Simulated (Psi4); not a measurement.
# LiBr (SMILES [Li][Br]) at revPBE/aug-cc-pVTZ

Aim: the vertical ionisation energy of LiBr at revPBE/aug-cc-pVTZ, from 2 runs. 

The calculation is run with Psi4 1.11.

4 further runs of the same task are left out: 2 that didn't finish, 2 set aside as unsound or not needed.

**Experimental background.**

**Q: How long is the bond?**
A: The equilibrium Li–Br distance in the gas-phase molecule is $2.17$ Å, a compiled value [4]. The rotational constant of the $X\,^1\Sigma^+$ ground state, compiled from molecular spectroscopy, is $B_e = 0.5554\ \mathrm{cm^{-1}}$ [6]. The two agree if the lithium is $^7\mathrm{Li}$; with $^6\mathrm{Li}$ the constant would be about 15% larger at the same distance.

**Q: What is the vibrational frequency?**
A: The compiled harmonic constant of the ground state is $\omega_e = 563.2\ \mathrm{cm^{-1}}$ [6]. Another reference work gives $563\ \mathrm{cm^{-1}}$ as the fundamental [1]. That label is doubtful, because anharmonicity puts the fundamental several $\mathrm{cm^{-1}}$ below $\omega_e$. A calculated harmonic frequency is best set beside the first value.

**Q: How strong is the bond?**
A: Reference works give a dissociation energy $D_e$ of $423\ \mathrm{kJ/mol}$, to neutral atoms rather than ions [1], a diatomic bond strength of $418\ \mathrm{kJ/mol}$ [2], and an experimental bond energy of $101\ \mathrm{kcal/mol}$ [3]. In common units these span about $5\ \mathrm{kJ/mol}$, so they suit a general comparison better than a fine test.

**Q: How large is the dipole moment?**
A: Compiled gas-phase values are $7.23$ D [4], $7.27$ D [5] and $24.26 \times 10^{-30}\ \mathrm{C\,m}$ [1]. The last equals the second after conversion, and the whole spread is below 1%.

**Q: What is known of the field gradient at bromine?**
A: The $^{79}\mathrm{Br}$ quadrupole coupling has a magnitude of $37.2\ \mathrm{MHz}$ in a compilation from 1955 [7]. This is an old value, and it does not fix the sign of the gradient.

Sources

[1] a printed reference work, on ionic bonding in gas-phase alkali halide molecules
[2] a printed reference work, on melting points, boiling points and bond dissociation energies
[3] a printed reference work, on polar covalence and bond energies of gaseous halides
[4] a printed reference work, on thermodynamic properties and molecular dipole moments tables
[5] a printed reference work, on bond lengths and dipole moments of small molecules
[6] a printed reference work, on spectroscopic constants of diatomic molecules
[7] a printed reference work, on nuclear quadrupole coupling in diatomic halides

This is context; the session makes no direct comparison.

**1. The molecule**

LiBr: 2 atoms, total charge 0, spin state singlet. As SMILES, `[Li][Br]`. The shape is that of a PBE0-D4/def2-TZVP optimisation.

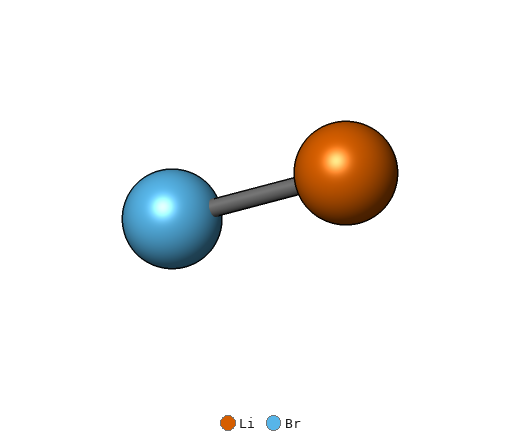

Viewed from a chosen angle; lithium orange, bromine blue.

**2. Energy and forces at revPBE/aug-cc-pVTZ**

Contents of job.in:

```
memory 1600 MB

molecule system {
  0 1
  Li    -0.910300     0.277700    -0.476100
  Br     0.939700    -0.337900     0.480100
  symmetry c1
}

set globals {
  reference            rks
  puream               true
  e_convergence        1e-09
  d_convergence        1e-08
  scf_type             pk
  dft_radial_points    99
  dft_spherical_points 590
}

e_tot, wfn = gradient("revpbe/aug-cc-pVTZ", return_wfn=True)
oeprop(wfn, "MULLIKEN_CHARGES", "MAYER_INDICES", "DIPOLE")
```

Started as:

```bash
psi4 -n 1 job.in job.out
```

job.out:

```text
[...]
  Running in c1 symmetry.
[...]
  Nuclear repulsion =   25.586658977601278
[...]
  Multiplicity = 1
[...]
  Nalpha       = 19
  Nbeta        = 19
[...]
    Number of basis functions: 105
[...]
   @RKS iter   1: -2581.13354738322050   -1.20754e+00   1.32071e-02 DIIS/ADIIS
[...]
   @RKS iter  10: -2581.57554260473762   -7.27596e-12   3.98137e-09 DIIS
[...]
    Orbital Energies [Eh]
    ---------------------
    Doubly Occupied:
       1A   -480.966902     2A    -61.746862     3A    -55.650168
       4A    -55.649874     5A    -55.649874     6A     -8.336989
       7A     -6.203723     8A     -6.202670     9A     -6.202670
      10A     -2.406238    11A     -2.405785    12A     -2.405785
      13A     -2.404955    14A     -2.404954    15A     -1.908520
      16A     -0.617854    17A     -0.228915    18A     -0.205508
      19A     -0.205508
[...]
  @RKS Final Energy: -2581.57554260473762
   => Energetics <=
    Nuclear Repulsion Energy =             25.5866589776012781
    One-Electron Energy =               -3645.5462322813159517
    Two-Electron Energy =                1131.3907190301626997
    DFT Exchange-Correlation Energy =     -93.0066883311860977
    Empirical Dispersion Energy =           0.0000000000000000
    VV10 Nonlocal Energy =                  0.0000000000000000
    Total Energy =                      -2581.5755426047376204
[...]
  -Total Gradient:
     Atom            X                  Y                   Z
    ------   -----------------  -----------------  -----------------
       1        0.000000000000    -0.000000000000     0.003312944257
       2        0.000000000001     0.000000000001    -0.003333174246
[...]
 Multipole Moments:
 ------------------------------------------------------------------------------------
     Multipole            Electronic (a.u.)      Nuclear  (a.u.)        Total (a.u.)
 ------------------------------------------------------------------------------------
 L = 1.  Multiply by 2.5417464519 to convert [e a0] to [Debye]
 Dipole X            :         -0.0000000            0.0000000           -0.0000000
 Dipole Y            :          0.0000000           -0.0000000            0.0000000
 Dipole Z            :         -3.1616451            0.4204783           -2.7411667
 Magnitude           :                                                    2.7411667
[...]
  Mulliken Charges: (a.u.)
   Center  Symbol    Alpha    Beta     Spin     Total
       1    LI     1.31575  1.31575  0.00000  0.36849
       2    BR    17.68425 17.68425  0.00000 -0.36849
   Total alpha = 19.00000, Total beta = 19.00000, Total charge = -0.00000
  Mayer Bond Indices:
[...]
```

Run time: 92 s. Hardware: 1 thread of Intel Xeon Platinum 8375C at 2.90GHz (Ice Lake), shared host; peak memory 1.4 GiB.

**3. The doublet cation at the same level**

Contents of brli.in:

```
memory 1600 mb

molecule {
  1 2
  Li    -0.910300     0.277700    -0.476100
  Br     0.939700    -0.337900     0.480100
  symmetry c1
  no_reorient
  no_com
}

set {
  basis                aug-cc-pVTZ
  reference            uks
  puream               true
  e_convergence        1e-09
  d_convergence        1e-08
  scf_type             pk
  dft_radial_points    99
  dft_spherical_points 590
  maxiter              100
}

result, w = gradient('revpbe', return_wfn=True)
oeprop(w, 'MULLIKEN_CHARGES', 'LOWDIN_CHARGES', 'WIBERG_LOWDIN_INDICES')
print_variables()
```

Started as:

```bash
psi4 -n 1 brli.in brli.out
```

brli.out:

```text
[...]
  Running in c1 symmetry.
[...]
  Nuclear repulsion =   25.586658977601275
[...]
  Multiplicity = 2
[...]
  Nalpha       = 19
  Nbeta        = 18
[...]
    Number of basis functions: 105
[...]
   @UKS iter   1: -2580.98352934956438   -1.05752e+00   1.14429e-02 ADIIS/DIIS
[...]
   @UKS iter   9: -2581.23041441719442    4.54747e-13   4.03298e-09 DIIS
[...]
   @S^2 Observed:                7.529202218E-01
[...]
  @UKS Final Energy: -2581.23041441719442
   => Energetics <=
    Nuclear Repulsion Energy =             25.5866589776012745
    One-Electron Energy =               -3632.7313965563935199
    Two-Electron Energy =                1118.6681150110100589
    DFT Exchange-Correlation Energy =     -92.7537918494122948
    Empirical Dispersion Energy =           0.0000000000000000
    VV10 Nonlocal Energy =                  0.0000000000000000
    Total Energy =                      -2581.2304144171944245
[...]
 Multipole Moments:
 ------------------------------------------------------------------------------------
     Multipole            Electronic (a.u.)      Nuclear  (a.u.)        Total (a.u.)
 ------------------------------------------------------------------------------------
 L = 1.  Multiply by 2.5417464519 to convert [e a0] to [Debye]
 Dipole X            :        -57.9363990           56.9914943           -0.9449047
 Dipole Y            :         21.0413015          -20.7745152            0.2667863
 Dipole Z            :        -29.5538837           29.0549171           -0.4989666
 Magnitude           :                                                    1.1013571
[...]
  -Total Gradient:
     Atom            X                  Y                   Z
    ------   -----------------  -----------------  -----------------
       1        0.029002849395    -0.009650894095     0.014990553833
       2       -0.029019304840     0.009656369776    -0.014999059215
[...]
  Mulliken Charges: (a.u.)
   Center  Symbol    Alpha    Beta     Spin     Total
       1    LI     1.19889  1.20974 -0.01085  0.59136
       2    BR    17.80111 16.79026  1.01085  0.40864
   Total alpha = 19.00000, Total beta = 18.00000, Total charge =  1.00000
  Lowdin Charges: (a.u.)
   Center  Symbol    Alpha    Beta     Spin     Total
       1    LI     1.64134  1.48984  0.15150 -0.13119
       2    BR    17.35866 16.51016  0.84850  1.13119
  Total alpha = 19.00000, Total beta = 18.00000, Total charge =  1.00000
[...]
```

Run time: 92 s. Hardware: 1 thread of Intel Xeon Platinum 8375C at 2.90GHz (Ice Lake), shared host; peak memory 1.4 GiB.

**4. Summary of results**

At revPBE/aug-cc-pVTZ:

| quantity | value |
| --- | --- |
| singlet LiBr: total energy | -2581.57554 Eh |
| singlet LiBr: dipole moment | 6.97 D |
| singlet LiBr: HOMO energy | -5.59 eV |
| singlet LiBr: LUMO energy | -2.00 eV |
| singlet LiBr: HOMO–LUMO gap | 3.60 eV |
| singlet LiBr: largest force on an atom | 0.171 eV/Å |
| doublet cation: total energy | -2581.23041 Eh |
| doublet cation: HOMO energy (highest over α and β) | -13.58 eV |
| doublet cation: LUMO energy (lowest over α and β) | -13.26 eV |
| doublet cation: ⟨S²⟩ | 0.753 |
| doublet cation: largest force on an atom | 1.752 eV/Å |
| vertical ionisation energy (to the doublet cation) | 9.391 eV |

In words: Removing an electron at fixed nuclei costs 9.39 eV (906 kJ/mol). −ε(HOMO) before ionisation, 5.59 eV, is 3.80 eV below this ionisation energy.
